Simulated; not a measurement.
# SiF2 (SMILES F[Si]F): levels of theory compared

Aim: a comparison of 6 runs (HF/STO-3G, UHF/STO-3G, PBE0/STO-3G, RPA@PBE/STO-3G, CCSDT(Q)/STO-3G, UCCSD(T)/STO-3G) of SiF2. 

The results are computed with an electronic-structure code.

36 further runs of the same task are left out: 4 that didn't finish, 32 set aside as unsound or not needed.

**What is known from experiment.**

The species is the free difluorosilylene molecule, with a singlet ground state, X ¹A₁. All values are taken from reference works.

Geometry offers the most direct comparison. Microwave spectroscopy gives an equilibrium Si–F distance of 1.590 Å and an equilibrium F–Si–F angle of 100.8° [5], which correspond to the minimum of a calculated potential surface. The effective r₀ angle is 101.0° [4]. The rotational constants A₀ = 1.021, B₀ = 0.294 and C₀ = 0.228 cm⁻¹ [4] belong to the ground vibrational level, so constants computed from a static geometry differ from them by vibrational averaging.

For the gas, the symmetric stretch is given as 853 cm⁻¹ and the bend as 344 cm⁻¹ [3]. A second compilation puts the bend at 345 cm⁻¹, listed with matrix data but possibly from gas-phase work, and the symmetric and antisymmetric stretches of the matrix-isolated molecule at 851.5 and 864.6 cm⁻¹ [2]. These are observed fundamentals. Harmonic frequencies should lie above them, by roughly 10 cm⁻¹ for the stretches and less for the bend. The matrix values also contain a shift due to the host, which a calculation on the free molecule leaves out.

The electric dipole moment of the singlet is 1.23 ± 0.02 D [1].

Two excited states have r₀ structures from electronic spectroscopy. The triplet ³B₁ has a bond length of 1.586 Å and an angle of 113.1°, and the singlet ¹B₁ has 1.601 Å and 115.9° [3]. The origin T₀₀ of the triplet lies 26319.478 cm⁻¹ above the ground state [3]. It connects the lowest vibrational levels of the two states, so its counterpart is the adiabatic energy difference corrected for the change in zero-point energy, not the vertical excitation energy. The singlet A ¹B₁ is excited from the ground state at 225 nm in laser-induced fluorescence on fluorine-containing plasmas [6]. That wavelength marks a vibronic transition and is likewise no measure of the vertical energy.

The enthalpy of formation is much less settled. The values for the gas are −638 ± 6 kJ/mol at 298 K [9], −619 ± 17 kJ/mol from tensimetric work [7], −587.85 kJ/mol [8] and −582 kJ/mol from transpiration measurements [7]. The first two agree within their uncertainties. The last two are older values and carry less weight. With 56 kJ/mol between the extremes, the set can expose a gross error in a computed enthalpy but cannot rank good methods.

The first ionisation energy of 11.29 ± 0.1 eV, from retarding-potential-difference electron impact [10], is an old threshold. Later values are lower, near 10.8 eV, and it is a poor target for calculation.

Sources

[1] a printed reference work, on gas-phase electric dipole moments of inorganic molecules
[2] a printed reference work, on vibrational frequencies of triatomic metal halides
[3] a printed reference work, on spectroscopy of triatomic heavy carbene analogs
[4] a printed reference work, on rotational constants and geometry of small molecules
[5] a printed reference work, on gas-phase molecular structures of inorganic molecules
[6] a printed reference work, on laser-induced fluorescence detection of plasma species
[7] a printed reference work, on structures and heats of formation of silylenes
[8] a printed reference work, on thermochemical and exergy tables of inorganic chemicals
[9] a printed reference work, on enthalpies of formation of free radicals
[10] a printed reference work, on ionization and appearance potentials of silicon compounds

This is context; the session makes no direct comparison.

## 1. The molecule

SiF2: 3 atoms, total charge 0, spin state singlet. As SMILES, `F[Si]F`. The F2–Si1 distance was set to 2.022 Å, away from the relaxed value.

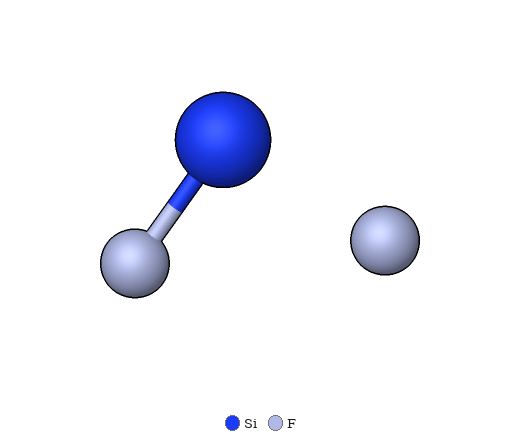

Viewed from a chosen angle; silicon blue, fluorine light blue.

## 2. The energy at HF/STO-3G (run 1)

File job.yaml:

```yaml
crystal:
  periodic: [false, false, false]
  atoms:
    - {symbol: Si, position_ang: [-0.286205, -0.005265, -1.026150]}
    - {symbol: F, position_ang: [1.165930, -0.017340, 0.380560]}
    - {symbol: F, position_ang: [-1.460575, 0.027435, 0.082900]}
basis:
  gaussian:
    orbitals: STO-3G
accuracy: high
hamiltonian:
  xc: hf
```

Launch:

```
$ dft run job.yaml --threads 1 --pin off --max-ram 2610MiB --events-out events.jsonl --progress --plain --runs-dir runs
```

What it wrote:

```text
Warning: RAYON_NUM_THREADS=1 ignored (pool sized by the plan → 1); use --threads N
Functional definition: HF
  name "HF"
  exchange = exact_x
  correlation = 0
333 factors; integrals over basis functions are off by at most 8.3e-9 eV
mean field evaluation 1: about -13100.5812 eV, gradient 2.6e1 eV
mean field evaluation 2: about -13100.6401 eV, gradient 2.6e1 eV
mean field evaluation 4: about -13105.2096 eV, gradient 2.6e0 eV
mean field evaluation 8: about -13105.2944 eV, gradient 7.6e-2 eV
mean field -13105.29444396 eV, -481.6106877279 hartree, gradient 1.8e-8 eV, S^2 0.000000; 0 other end points of the search recorded, 0 dependent functions left out
reference -13105.29444396 eV, -481.6106877279 hartree; 16, 16 occupied and 3, 3 virtual orbitals, 333 factors
Total energy: -13105.29444396 eV, -481.6106877279 hartree
```

Wall time 0.1 s (1 thread of Arm Neoverse V1, shared host).

## 3. A single-point energy at UHF/STO-3G (run 2)

File run.yaml:

```yaml
crystal:
  periodic: [false, false, false]
  atoms:
    - symbol: Si
      position_ang: [-0.286205, -0.005265, -1.026150]
    - symbol: F
      position_ang: [1.165930, -0.017340, 0.380560]
    - symbol: F
      position_ang: [-1.460575, 0.027435, 0.082900]
basis:
  gaussian:
    orbitals: STO-3G
magnetization:
  spin_polarized: true
  initial_magnetization: 0
hamiltonian:
  xc: hf
accuracy: high
```

Launch:

```
$ dft run run.yaml --threads 1 --pin off --max-ram 2610MiB --events-out events.jsonl --progress --plain --runs-dir runs
```

What it wrote:

```text
Warning: RAYON_NUM_THREADS=1 ignored (pool sized by the plan → 1); use --threads N
[... 4 set-up lines as earlier in the session ...]
333 factors; integrals over basis functions are off by at most 8.3e-9 eV
mean field evaluation 1: about -13100.5812 eV, gradient 1.8e1 eV
mean field evaluation 2: about -13100.6401 eV, gradient 1.8e1 eV
mean field evaluation 4: about -13105.2096 eV, gradient 1.9e0 eV
mean field evaluation 8: about -13105.3033 eV, gradient 2.2e-5 eV
mean field evaluation 16: about -13105.3052 eV, gradient 7.4e-1 eV
mean field evaluation 32: about -13105.2601 eV, gradient 5.7e-1 eV
mean field evaluation 64: about -13105.3068 eV, gradient 3.1e-1 eV
mean field evaluation 96: about -13105.2353 eV, gradient 2.6e-1 eV
mean field -13105.31529398 eV, -481.6114539521 hartree, gradient 3.5e-8 eV, S^2 0.135088; 2 other end points of the search recorded, 0 dependent functions left out
reference -13105.31529398 eV, -481.6114539521 hartree; 16, 16 occupied and 3, 3 virtual orbitals, 333 factors
Total energy: -13105.31529398 eV, -481.6114539521 hartree
```

Wall time 0.28 s (1 thread of Arm Neoverse V1, shared host).

Runs 3 to 5 aren't shown in full; the table further down has their settings and results.

## 4. A single-point energy at UCCSD(T)/STO-3G (run 6)

File run.yaml:

```yaml
crystal:
  periodic: [false, false, false]
  atoms:
    - {symbol: Si, position_ang: [-0.286205, -0.005265, -1.026150]}
    - {symbol: F, position_ang: [1.165930, -0.017340, 0.380560]}
    - {symbol: F, position_ang: [-1.460575, 0.027435, 0.082900]}
basis:
  gaussian: {orbitals: STO-3G}
scf: {omitted_lower_state_checks: [cluster_reference, increment]}
magnetization: {spin_polarized: true, initial_magnetization: 0}
correlation: {method: ccsd_t, frozen_orbitals: {F: 1, Si: 5}}
accuracy: high
```

Launch:

```
$ dft run run.yaml --threads 1 --pin off --max-ram 2610MiB --events-out events.jsonl --progress --plain --runs-dir runs
```

What it wrote:

```text
Warning: RAYON_NUM_THREADS=1 ignored (pool sized by the plan → 1); use --threads N
[... 14 lines left out ...]
7 core orbitals not correlated: weight in the atoms' cores, before any rotation towards them, 1.000 or more for the frozen orbitals, at most 0.000 for the correlated occupied ones
[... 31 lines left out ...]
Total energy: -13108.33910736 eV, -481.7225770441 hartree
Checks for a lower state left out: cluster_reference, increment
```

It took 0.6 s on 1 thread of Arm Neoverse V1, shared host.

## 5. All runs side by side

```
run            level  frozen core orbitals  energy (Eh)  wall time
  1        HF/STO-3G                     –  -481.610688      0.1 s
  2       UHF/STO-3G                     –  -481.611454     0.28 s
  3      PBE0/STO-3G                     –  -482.595357     0.87 s
  4   RPA@PBE/STO-3G                     7  -481.786189      1.7 s
  5  CCSDT(Q)/STO-3G                     7  -481.727256     0.75 s
  6  UCCSD(T)/STO-3G                     7  -481.722577      0.6 s
```

## 6. Outcome

| quantity | value |
| --- | --- |
| run 6: total energy | -481.72258 Eh |
| run 6: correlation energy (7 core orbitals frozen) | -111.1 mEh |
| run 6: (T) correction | -9.36 mEh |
| run 6: ⟨S²⟩ of the reference determinant | 0.135 |
| run 6: T1 diagnostic | 0.044 |

**Reading.** Below the UHF energy at the same shape and in the same basis (STO-3G): CCSDT(Q) -115.8 mEh; UCCSD(T) -111.1 mEh. Some of these start from another determinant than that one, so these aren't their correlation energies. In run 5 the log says that unrestricted orbitals would lower the reference, so the values rest on an unstable closed-shell determinant (other closed-shell runs at this shape may share the fault). In runs 1, 2, 3, 4, 5, 6 the basis is minimal, so the values are rough. Spin contamination of the reference: run 2 ⟨S²⟩ = 0.14, run 6 ⟨S²⟩ = 0.14. All runs together took 4.3 s, the longest 1.7 s.
